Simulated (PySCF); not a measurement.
# CS (carbon monosulfide) at CCSD(T)/STO-6G

What is the vertical singlet–triplet gap of CS (carbon monosulfide) at CCSD(T)/STO-6G? 

Program for the calculation: PySCF 2.14.0.

21 further runs of the same task are left out: 10 that didn't finish, 11 set aside as unsound or not needed.

**Experimental background.**

Carbon monosulfide is a diatomic molecule, described here in the gas phase. The values are compiled ones from reference works.

The equilibrium distance between carbon and sulfur is given as 1.53 Å [5], and a second compilation puts the bond length at 1.5349 Å [7], which rounds to the same figure. The rotational constant of the vibrational ground state, B₀, is 0.817085 cm⁻¹ [9]. Zero-point vibration makes B₀ smaller, by roughly 0.4 %, than the constant Bₑ that follows from a calculated equilibrium bond length.

The electric dipole moment is listed as 1.958 D [4] and as 1.98 D [5], a difference of about 0.02 D.

For the first ionisation energy, one compilation gives 11.33 ± 0.01 eV [1] and another 11.71 eV [2]. The higher figure is an old one and lies well above the usual value of about 11.3 eV, so the lower is to be preferred. Electron spectroscopy gives a vertical ionisation energy of 11.4 eV for the outermost valence shell [3]; this refers to ionisation at the geometry of the neutral molecule, and is to be compared with a calculation in which the ion is not allowed to relax. The electron affinity is small, at 0.21 eV [6] or 0.20 eV [2].

The energy needed to break the molecule into its atoms is listed as 173.6 ± 3.5 kcal/mol [7], an old value; more recent work places it slightly lower. The proton affinity, which measures the energy released when the gaseous molecule takes up a proton, is 791.5 kJ/mol [8].

Sources

[1] a printed reference work, on ionization potentials of gas-phase molecules
[2] a printed reference work, on absolute electronegativity and hardness of atoms and ligands
[3] a printed reference work, on molecular photoionization in astrophysics and aeronomy
[4] a printed reference work, on electric dipole moments of small molecules
[5] a printed reference work, on bond lengths and dipole moments of small molecules
[6] a printed reference work, on molecular dipole moments, polarizabilities and electron affinities
[7] a printed reference work, on bond lengths and energies of heteronuclear diatomics
[8] a printed reference work, on gas-phase proton affinities of small molecules
[9] a printed reference work, on infrared, rotational and Raman spectroscopy of small molecules

The runs below aren't set against these values.

### 1 The system as given

CS: 2 atoms, total charge 0, spin state singlet. As SMILES, `[C-]#[S+]`. Geometry: the measured bond length.

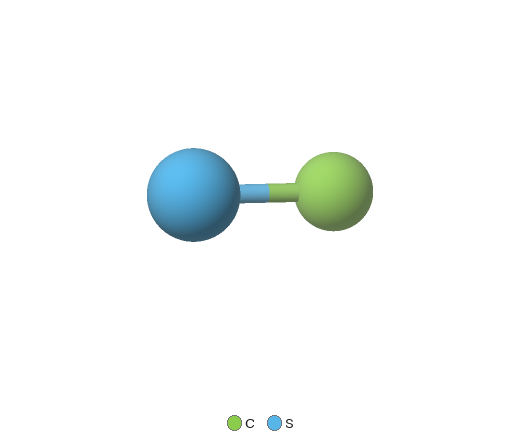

The structure, seen from a chosen angle (carbon green, sulfur blue).

### 2 The energy at CCSD(T)/STO-6G

Contents of run.py:

```python
from pyscf import gto, scf, cc

mol = gto.Mole()
mol.atom = 'C 0.000000 0.000000 0.000000; S 0.000000 0.000000 1.534941'
mol.basis = 'sto-6g'
mol.verbose = 3
mol.max_memory = 1860
mol.build()

hf = scf.RHF(mol)
hf.conv_tol = 1e-10
hf.kernel()
if not hf.converged:
    hf = hf.newton().run(hf.mo_coeff, hf.mo_occ)

mycc = cc.CCSD(hf, frozen=6)
mycc.kernel()
e_t = mycc.ccsd_t()
energy = mycc.e_tot + e_t
print('E = %.10f Eh' % energy)
```

The run is started by

```bash
OMP_NUM_THREADS=1 python run.py
```

Standard output:

```text
converged SCF energy = -433.834621183563
E(CCSD) = -433.9594806576852  E_corr = -0.1248594741222305
CCSD(T) correction = -0.00838359573890898
E = -433.9678642534 Eh
```

Run time: 0.82 s. Hardware: 1 thread of Arm Neoverse V1, shared host; peak memory 0.1 GiB.

### 3 The triplet

Contents of input.py:

```python
from pyscf import gto, scf, cc

molecule = gto.M(
    atom='C 0.000000 0.000000 0.000000; S 0.000000 0.000000 1.534941',
    basis='sto-6g',
    verbose=4,
    max_memory=1860,
    spin=2,
)

mf = scf.UHF(molecule)
mf.conv_tol = 1e-10
mf.kernel()
if not mf.converged:
    mf = mf.newton().run(mf.mo_coeff, mf.mo_occ)

mycc = cc.CCSD(mf, frozen=6)
mycc.kernel()
e_t = mycc.ccsd_t()
e_final = mycc.e_tot + e_t
print(f'total energy: {e_final:.8f} hartree')
```

The run is started by

```bash
OMP_NUM_THREADS=1 python input.py
```

Standard output:

```text
PySCF version 2.14.0

[INPUT] num. atoms = 2
[INPUT] num. electrons = 22
[INPUT] charge = 0
[INPUT] spin (= nelec alpha-beta = 2S) = 2
[INPUT] symmetry False subgroup None
[INPUT] Mole.unit = angstrom
[INPUT] Symbol           X                Y                Z      unit          X                Y                Z       unit  Magmom
[INPUT]  1 C      0.000000000000   0.000000000000   0.000000000000 AA    0.000000000000   0.000000000000   0.000000000000 Bohr   0.0
[INPUT]  2 S      0.000000000000   0.000000000000   1.534941000000 AA    0.000000000000   0.000000000000   2.900618107366 Bohr   0.0

nuclear repulsion = 33.0963940948349
number of shells = 8
number of NR pGTOs = 84
number of NR cGTOs = 14
basis = sto-6g
ecp = {}

******** <class 'pyscf.scf.uhf.UHF'> ********
method = UHF
initial guess = minao
damping factor = 0
level_shift factor = 0
DIIS = <class 'pyscf.scf.diis.CDIIS'>
diis_start_cycle = 1
diis_space = 8
diis_damp = 0
SCF conv_tol = 1e-10
SCF conv_tol_grad = None
SCF max_cycles = 50
direct_scf = True
direct_scf_tol = 1e-13
number electrons alpha = 12  beta = 10
Set gradient conv threshold to 1e-05
init E= -433.708550259847

[... the frontier-level lines of each cycle are left out ...]



[... 78 lines left out ...]
SCF not converged.
SCF energy = -433.723618473712 after 50 cycles  <S^2> = 2.1529344  2S+1 = 3.1002802
[... 45 lines left out ...]
macro X = 5  E=-433.768676240075  |g|= 2.97151e-06  total 13 KF 53 JK
converged SCF energy = -433.768676240075  <S^2> = 2.5156875  2S+1 = 3.3260713

******** <class 'pyscf.cc.uccsd.UCCSD'> ********
CC2 = 0
CCSD nocc = (np.int64(6), np.int64(4)), nmo = (8, 8)
frozen orbitals 6
max_cycle = 50
direct = 0
conv_tol = 1e-07
conv_tol_normt = 1e-06
diis_space = 6
diis_start_cycle = 0
diis_start_energy_diff = 1e+09
Init t2, MP2 energy = -0.0380093420036019
Init E_corr(UCCSD) = -0.0380093420041044
cycle = 1  E_corr(UCCSD) = -0.0462562051998644  dE = -0.0082468632  norm(t1,t2) = 0.0766002
cycle = 2  E_corr(UCCSD) = -0.0518081130165025  dE = -0.00555190782  norm(t1,t2) = 0.0591642
cycle = 3  E_corr(UCCSD) = -0.0709074930252107  dE = -0.01909938  norm(t1,t2) = 0.0484269
cycle = 4  E_corr(UCCSD) = -0.0702721009098631  dE = 0.000635392115  norm(t1,t2) = 0.0163365
cycle = 5  E_corr(UCCSD) = -0.0714968820024277  dE = -0.00122478109  norm(t1,t2) = 0.0105614
cycle = 6  E_corr(UCCSD) = -0.0730336203465303  dE = -0.00153673834  norm(t1,t2) = 0.00815785
cycle = 7  E_corr(UCCSD) = -0.0732981463217896  dE = -0.000264525975  norm(t1,t2) = 0.00415301
cycle = 8  E_corr(UCCSD) = -0.0735527827178535  dE = -0.000254636396  norm(t1,t2) = 0.00152725
cycle = 9  E_corr(UCCSD) = -0.0735810492957177  dE = -2.82665779e-05  norm(t1,t2) = 0.000594477
cycle = 10  E_corr(UCCSD) = -0.0735771632256189  dE = 3.8860701e-06  norm(t1,t2) = 0.00025854
cycle = 11  E_corr(UCCSD) = -0.0735593800579464  dE = 1.77831677e-05  norm(t1,t2) = 0.000116133
cycle = 12  E_corr(UCCSD) = -0.0735585083874383  dE = 8.71670508e-07  norm(t1,t2) = 3.61628e-05
cycle = 13  E_corr(UCCSD) = -0.0735608183602247  dE = -2.30997279e-06  norm(t1,t2) = 2.2819e-05
cycle = 14  E_corr(UCCSD) = -0.0735620732139998  dE = -1.25485378e-06  norm(t1,t2) = 8.60616e-06
cycle = 15  E_corr(UCCSD) = -0.0735622644390325  dE = -1.91225033e-07  norm(t1,t2) = 4.72675e-06
cycle = 16  E_corr(UCCSD) = -0.0735622120188644  dE = 5.24201682e-08  norm(t1,t2) = 2.98236e-06
cycle = 17  E_corr(UCCSD) = -0.0735622824378181  dE = -7.04189538e-08  norm(t1,t2) = 1.98595e-06
cycle = 18  E_corr(UCCSD) = -0.0735625290115109  dE = -2.46573693e-07  norm(t1,t2) = 1.39777e-06
cycle = 19  E_corr(UCCSD) = -0.0735626402246455  dE = -1.11213135e-07  norm(t1,t2) = 7.55947e-07
cycle = 20  E_corr(UCCSD) = -0.073562630741099  dE = 9.48354649e-09  norm(t1,t2) = 3.07318e-07
UCCSD converged
E(UCCSD) = -433.8422388708161  E_corr = -0.07356263074109899
UCCSD(T) correction = -0.000718986658460569
total energy: -433.84295786 hartree
```

Wall time 1.4 s (1 thread of Arm Neoverse V1, shared host); peak memory 0.12 GiB.

### 4 Summary of results

Level: CCSD(T)/STO-6G, 6 core orbitals frozen.

| quantity | value |
| --- | --- |
| singlet: total energy | -433.96786 Eh |
| singlet: dipole moment (Hartree–Fock density) | 0.97 D |
| singlet: HOMO energy (Hartree–Fock orbitals) | -9.33 eV |
| singlet: LUMO energy (Hartree–Fock orbitals) | 6.74 eV |
| singlet: HOMO–LUMO gap (Hartree–Fock orbitals) | 16.08 eV |
| singlet: correlation energy (6 core orbitals frozen) | -133.2 mEh |
| singlet: (T) correction | -8.38 mEh |
| singlet: T1 diagnostic | 0.031 |
| triplet: total energy | -433.84296 Eh |
| triplet: dipole moment (Hartree–Fock density) | 0.44 D |
| triplet: HOMO energy (Hartree–Fock orbitals) (highest over α and β) | -5.01 eV |
| triplet: LUMO energy (Hartree–Fock orbitals) (lowest over α and β) | 6.13 eV |
| triplet: correlation energy (6 core orbitals frozen) | -74.3 mEh |
| triplet: (T) correction | -0.72 mEh |
| triplet: ⟨S²⟩ of the reference determinant | 2.516 |
| triplet: T1 diagnostic | 0.076 |
| vertical energy of the triplet above the singlet | 3.399 eV |

At this shape the triplet lies 3.40 eV (78 kcal/mol) above the singlet. In a minimal basis such a difference can be off by several eV, whatever the method. The T1 diagnostic (singlet) of 0.031 is above the customary mark for such species, so a single reference may not serve. The triples (singlet) make up 6.3 % of the correlation energy. ⟨S²⟩ (triplet) is 2.52 where a pure triplet has 2.00: the reference is spin-contaminated. The T1 diagnostic (triplet) of 0.076 is above the customary mark for such species, so a single reference may not serve.
